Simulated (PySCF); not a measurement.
# InCl (SMILES [Cl][In]) at QCISD(T)/STO-3G

What is the energy change on altering one bond length of InCl at QCISD(T)/STO-3G? The job is set up through a Python script.

The calculation is run with PySCF 2.14.0.

7 further runs of the same task are left out: 7 set aside as unsound or not needed.

**What is known from experiment.**

These values, all taken from reference works, describe free InCl in the gas phase, not solid indium(I) chloride. In the ¹Σ ground state the bond length is 2.4012 Å [4]. Microwave spectroscopy gives Bₑ = 0.1090580 cm⁻¹ for ¹¹⁵In³⁵Cl in the X ¹Σ⁺ state [3], which corresponds to the same bond length. The harmonic wavenumber ωₑ of that state, from electronic band spectra, is 317.4 cm⁻¹ [3], to be compared with a computed harmonic value. In the excited A ³Π₀⁺ state the bond is shorter and stiffer: band spectra give rₑ = 2.333 Å, Bₑ = 0.1155 cm⁻¹ and ωₑ = 340.3 cm⁻¹ [3].

The dissociation energy D₀ of ¹¹⁵In³⁵Cl is given as 428 kJ/mol [1] and, from thermochemical data with spectroscopic evidence, as 4.44 eV [3], which is the same energy in other units. Another compilation gives 435 kJ/mol for the bond strength [2]. The difference of 7 kJ/mol is smaller than the effect of spin-orbit coupling, which lowers the separated atoms, chiefly indium, more than the molecule. A calculation that omits it overestimates the dissociation energy by roughly 20 kJ/mol (0.2 eV), before any other error.

The first ionisation energy is listed as 9.51 eV, a value that its source marks as less certain [6], while photoelectron spectroscopy gives a vertical value of 9.75 eV [3]. The latter is the one to set beside an energy difference computed at the geometry of the neutral molecule. In the ultraviolet, molecular absorption spectrometry uses a wavelength of 267.2 nm [5].

Microwave spectroscopy gives nuclear quadrupole coupling constants e²Qq of −657 MHz at indium and −13.7 MHz at chlorine [7]. A second compilation lists 657.48 MHz for ¹¹⁵In [8], which matches the microwave result in magnitude but not in sign, and is best read as a magnitude. The chlorine coupling is far weaker than in a free chlorine atom, as expected for a strongly ionic bond.

Sources

[1] a printed reference work, on Group 13 diatomic hydrides and halides
[2] a printed reference work, on melting points, boiling points and bond dissociation energies
[3] a printed reference work, on spectroscopic constants of diatomic indium halides
[4] a printed reference work, on bond properties of heteronuclear diatomic molecules
[5] a printed reference work, on molecular absorption spectrometry of diatomic metal halides
[6] a printed reference work, on gas-phase ionization energies and ion thermochemistry of chlorine compounds
[7] a printed reference work, on nuclear quadrupole coupling in group III compounds
[8] a printed reference work, on nuclear quadrupole resonance data for metal compounds

This is context; the session makes no direct comparison.

### Step 1. The structure to begin with

InCl: 2 atoms, total charge 0, spin state singlet. SMILES: `[Cl][In]`. The shape is that of a PBE0-D4/def2-TZVP optimisation.

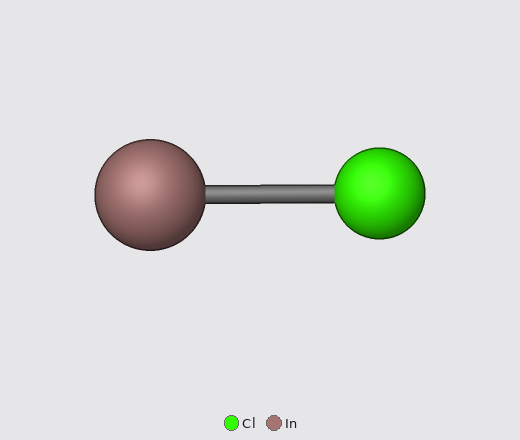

The structure, seen from a chosen angle (chlorine green, indium brown).

### Step 2. A single-point energy at QCISD(T)/STO-3G

Contents of input.py:

```python
from pyscf import gto, cc

mol = gto.M(
    atom='''
Cl       0.000000       0.000000      -0.013930
In       0.000000       0.000000       2.399590
''',
    max_memory=1860,
    verbose=4,
    basis='sto-3g',
)

mf = mol.RHF()
mf.conv_tol = 1e-10
mf.kernel()
if not mf.converged:
    mf = mf.newton().run(mf.mo_coeff, mf.mo_occ)

mycc = cc.QCISD(mf, frozen=23)
mycc.kernel()
e_t = mycc.qcisd_t()
e_tot = mycc.e_tot + e_t
print('E(%s) = %.9f' % ('QCISD(T)', e_tot))
```

Run with:

```console
$ OMP_NUM_THREADS=1 python input.py
```

Standard output:

```text
PySCF version 2.14.0

[INPUT] num. atoms = 2
[INPUT] num. electrons = 66
[INPUT] charge = 0
[INPUT] spin (= nelec alpha-beta = 2S) = 0
[INPUT] symmetry False subgroup None
[INPUT] Mole.unit = angstrom
[INPUT] Symbol           X                Y                Z      unit          X                Y                Z       unit  Magmom
[INPUT]  1 Cl     0.000000000000   0.000000000000  -0.013930000000 AA    0.000000000000   0.000000000000  -0.026323884915 Bohr   0.0
[INPUT]  2 In     0.000000000000   0.000000000000   2.399590000000 AA    0.000000000000   0.000000000000   4.534567911245 Bohr   0.0

nuclear repulsion = 182.639719868226
number of shells = 16
number of NR pGTOs = 108
number of NR cGTOs = 36
basis = sto-3g
ecp = {}

******** <class 'pyscf.scf.hf.RHF'> ********
method = RHF
initial guess = minao
damping factor = 0
level_shift factor = 0
DIIS = <class 'pyscf.scf.diis.CDIIS'>
diis_start_cycle = 1
diis_space = 8
diis_damp = 0
SCF conv_tol = 1e-10
SCF conv_tol_grad = None
SCF max_cycles = 50
direct_scf = True
direct_scf_tol = 1e-13
Set gradient conv threshold to 1e-05
Initial guess from minao.
init E= -6121.54303471978
  HOMO = -0.553311407397355  LUMO = -0.243768667493727  gap/eV = 8.42309
cycle= 1 E= -6137.49895795147  delta_E=  -16  |g|= 0.246  |ddm|= 1.49
  HOMO = -0.201669534466481  LUMO = 0.191181696963163  gap/eV = 10.69003
cycle= 2 E= -6137.5182361658  delta_E= -0.0193  |g|= 0.0322  |ddm|= 0.457
  HOMO = -0.198622353490383  LUMO = 0.198939908302025  gap/eV = 10.81822
cycle= 3 E= -6137.51891687713  delta_E= -0.000681  |g|= 0.00764  |ddm|= 0.0896
  HOMO = -0.199632402892408  LUMO = 0.197216560116675  gap/eV = 10.79881
cycle= 4 E= -6137.51897931954  delta_E= -6.24e-05  |g|= 0.002  |ddm|= 0.0299
  HOMO = -0.199370897818982  LUMO = 0.197517844851971  gap/eV = 10.79989
cycle= 5 E= -6137.51898387337  delta_E= -4.55e-06  |g|= 0.000233  |ddm|= 0.00943
  HOMO = -0.19938833442177  LUMO = 0.197506096887704  gap/eV = 10.80005
cycle= 6 E= -6137.5189839344  delta_E= -6.1e-08  |g|= 4.98e-05  |ddm|= 0.00095
  HOMO = -0.199385000388923  LUMO = 0.197509670925584  gap/eV = 10.80005
cycle= 7 E= -6137.5189839378  delta_E= -3.4e-09  |g|= 1.52e-05  |ddm|= 0.00019
  HOMO = -0.199385443707911  LUMO = 0.19750879436297  gap/eV = 10.80004
cycle= 8 E= -6137.51898393813  delta_E= -3.38e-10  |g|= 9.79e-07  |ddm|= 8.04e-05
  HOMO = -0.1993854870606  LUMO = 0.197508817993072  gap/eV = 10.80004
cycle= 9 E= -6137.51898393814  delta_E= -5.46e-12  |g|= 1.85e-07  |ddm|= 3.99e-06
  HOMO = -0.199385506089571  LUMO = 0.197508806588149  gap/eV = 10.80004
Extra cycle  E= -6137.51898393814  delta_E= 1.82e-12  |g|= 7.62e-08  |ddm|= 5.7e-07
converged SCF energy = -6137.51898393814

******** <class 'pyscf.cc.qcisd.QCISD'> ********
QCISD nocc = 10, nmo = 13
frozen orbitals 23
max_cycle = 50
direct = 0
conv_tol = 1e-07
conv_tol_normt = 1e-05
diis_space = 6
diis_start_cycle = 0
diis_start_energy_diff = 1e+09
Init t2, MP2 energy = -6137.54381507071  E_corr(MP2) -0.0248311325761555
Init E_corr(QCISD) = -0.0248311325761601
cycle = 1  E_corr(QCISD) = -0.0321602714502676  dE = -0.00732913887  norm(t1,t2) = 0.0591711
cycle = 2  E_corr(QCISD) = -0.0356996867834215  dE = -0.00353941533  norm(t1,t2) = 0.0254791
cycle = 3  E_corr(QCISD) = -0.0379065672744727  dE = -0.00220688049  norm(t1,t2) = 0.0114157
cycle = 4  E_corr(QCISD) = -0.038114569150833  dE = -0.000208001876  norm(t1,t2) = 0.0018049
cycle = 5  E_corr(QCISD) = -0.0380927598298737  dE = 2.1809321e-05  norm(t1,t2) = 0.000358922
cycle = 6  E_corr(QCISD) = -0.038098506342415  dE = -5.74651254e-06  norm(t1,t2) = 8.81522e-05
cycle = 7  E_corr(QCISD) = -0.0380979269200411  dE = 5.79422374e-07  norm(t1,t2) = 2.56113e-05
cycle = 8  E_corr(QCISD) = -0.0380979445050515  dE = -1.75850103e-08  norm(t1,t2) = 6.15676e-06
QCISD converged
E(QCISD) = -6137.557081882643  E_corr = -0.03809794450505145
QCISD(T) correction = -0.000779184148189574
E(QCISD(T)) = -6137.557861067
```

Wall time 0.99 s (1 thread of Arm Neoverse V1, shared host); peak memory 0.12 GiB.

### Step 3. The distorted shape at the same level

Contents of geometry.xyz:

```xyz
2
ClIn
Cl     0.000000     0.000000    -1.220710
In     0.000000     0.000000     2.399590
```

Contents of input.py:

```python
from pyscf import gto, scf, cc

mol = gto.M(
    atom='geometry.xyz',
    charge=0,
    verbose=3,
    spin=0,
    max_memory=1860,
    basis='sto-3g',
)

myscf = scf.RHF(mol)
myscf.conv_tol = 1e-10
myscf.kernel()
if not myscf.converged:
    myscf = myscf.newton().run(myscf.mo_coeff, myscf.mo_occ)

mycc = cc.QCISD(myscf, frozen=23)
mycc.kernel()
e_t = mycc.qcisd_t()
e_tot = mycc.e_tot + e_t
print('E(%s) = %.9f' % ('QCISD(T)', e_tot))
```

Run with:

```console
$ OMP_NUM_THREADS=1 python input.py
```

Standard output:

```text
converged SCF energy = -6137.38813175351
E(QCISD) = -6137.429343072089  E_corr = -0.04121131857725732
QCISD(T) correction = -0.000357998568477253
E(QCISD(T)) = -6137.429701071
```

It took 0.82 s on 1 thread of Arm Neoverse V1, shared host; peak memory 0.1 GiB.

### Step 4. Summary of results

At QCISD(T)/STO-3G, 23 core orbitals frozen:

| quantity | value |
| --- | --- |
| first shape: total energy | -6137.55786 Eh |
| first shape: dipole moment (Hartree–Fock density) | 3.76 D |
| first shape: HOMO energy (Hartree–Fock orbitals) | -5.43 eV |
| first shape: LUMO energy (Hartree–Fock orbitals) | 5.37 eV |
| first shape: HOMO–LUMO gap (Hartree–Fock orbitals) | 10.80 eV |
| first shape: correlation energy (23 core orbitals frozen) | -38.9 mEh |
| first shape: (T) correction | -0.78 mEh |
| first shape: T1 diagnostic | 0.008 |
| distorted shape: total energy | -6137.42970 Eh |
| distorted shape: dipole moment (Hartree–Fock density) | 12.55 D |
| distorted shape: HOMO energy (Hartree–Fock orbitals) | -4.11 eV |
| distorted shape: LUMO energy (Hartree–Fock orbitals) | 3.34 eV |
| distorted shape: HOMO–LUMO gap (Hartree–Fock orbitals) | 7.45 eV |
| distorted shape: correlation energy (23 core orbitals frozen) | -41.6 mEh |
| distorted shape: (T) correction | -0.36 mEh |
| distorted shape: T1 diagnostic | 0.017 |
| energy change with the Cl1–In2 bond stretched from 2.414 to 3.620 Å | 3.487 eV |

In words: With the Cl1–In2 bond stretched from 2.414 to 3.620 Å the energy rises by 3.49 eV (80 kcal/mol). The first shape isn't relaxed at this level, so the change isn't measured from a minimum. The minimal basis adds a large error of its own. The triples (first shape) make up 2.0 % of the correlation energy. Relativity is left out (first shape) although the molecule holds a heavy atom. The triples (distorted shape) make up 0.9 % of the correlation energy. Relativity is left out (distorted shape) although the molecule holds a heavy atom.
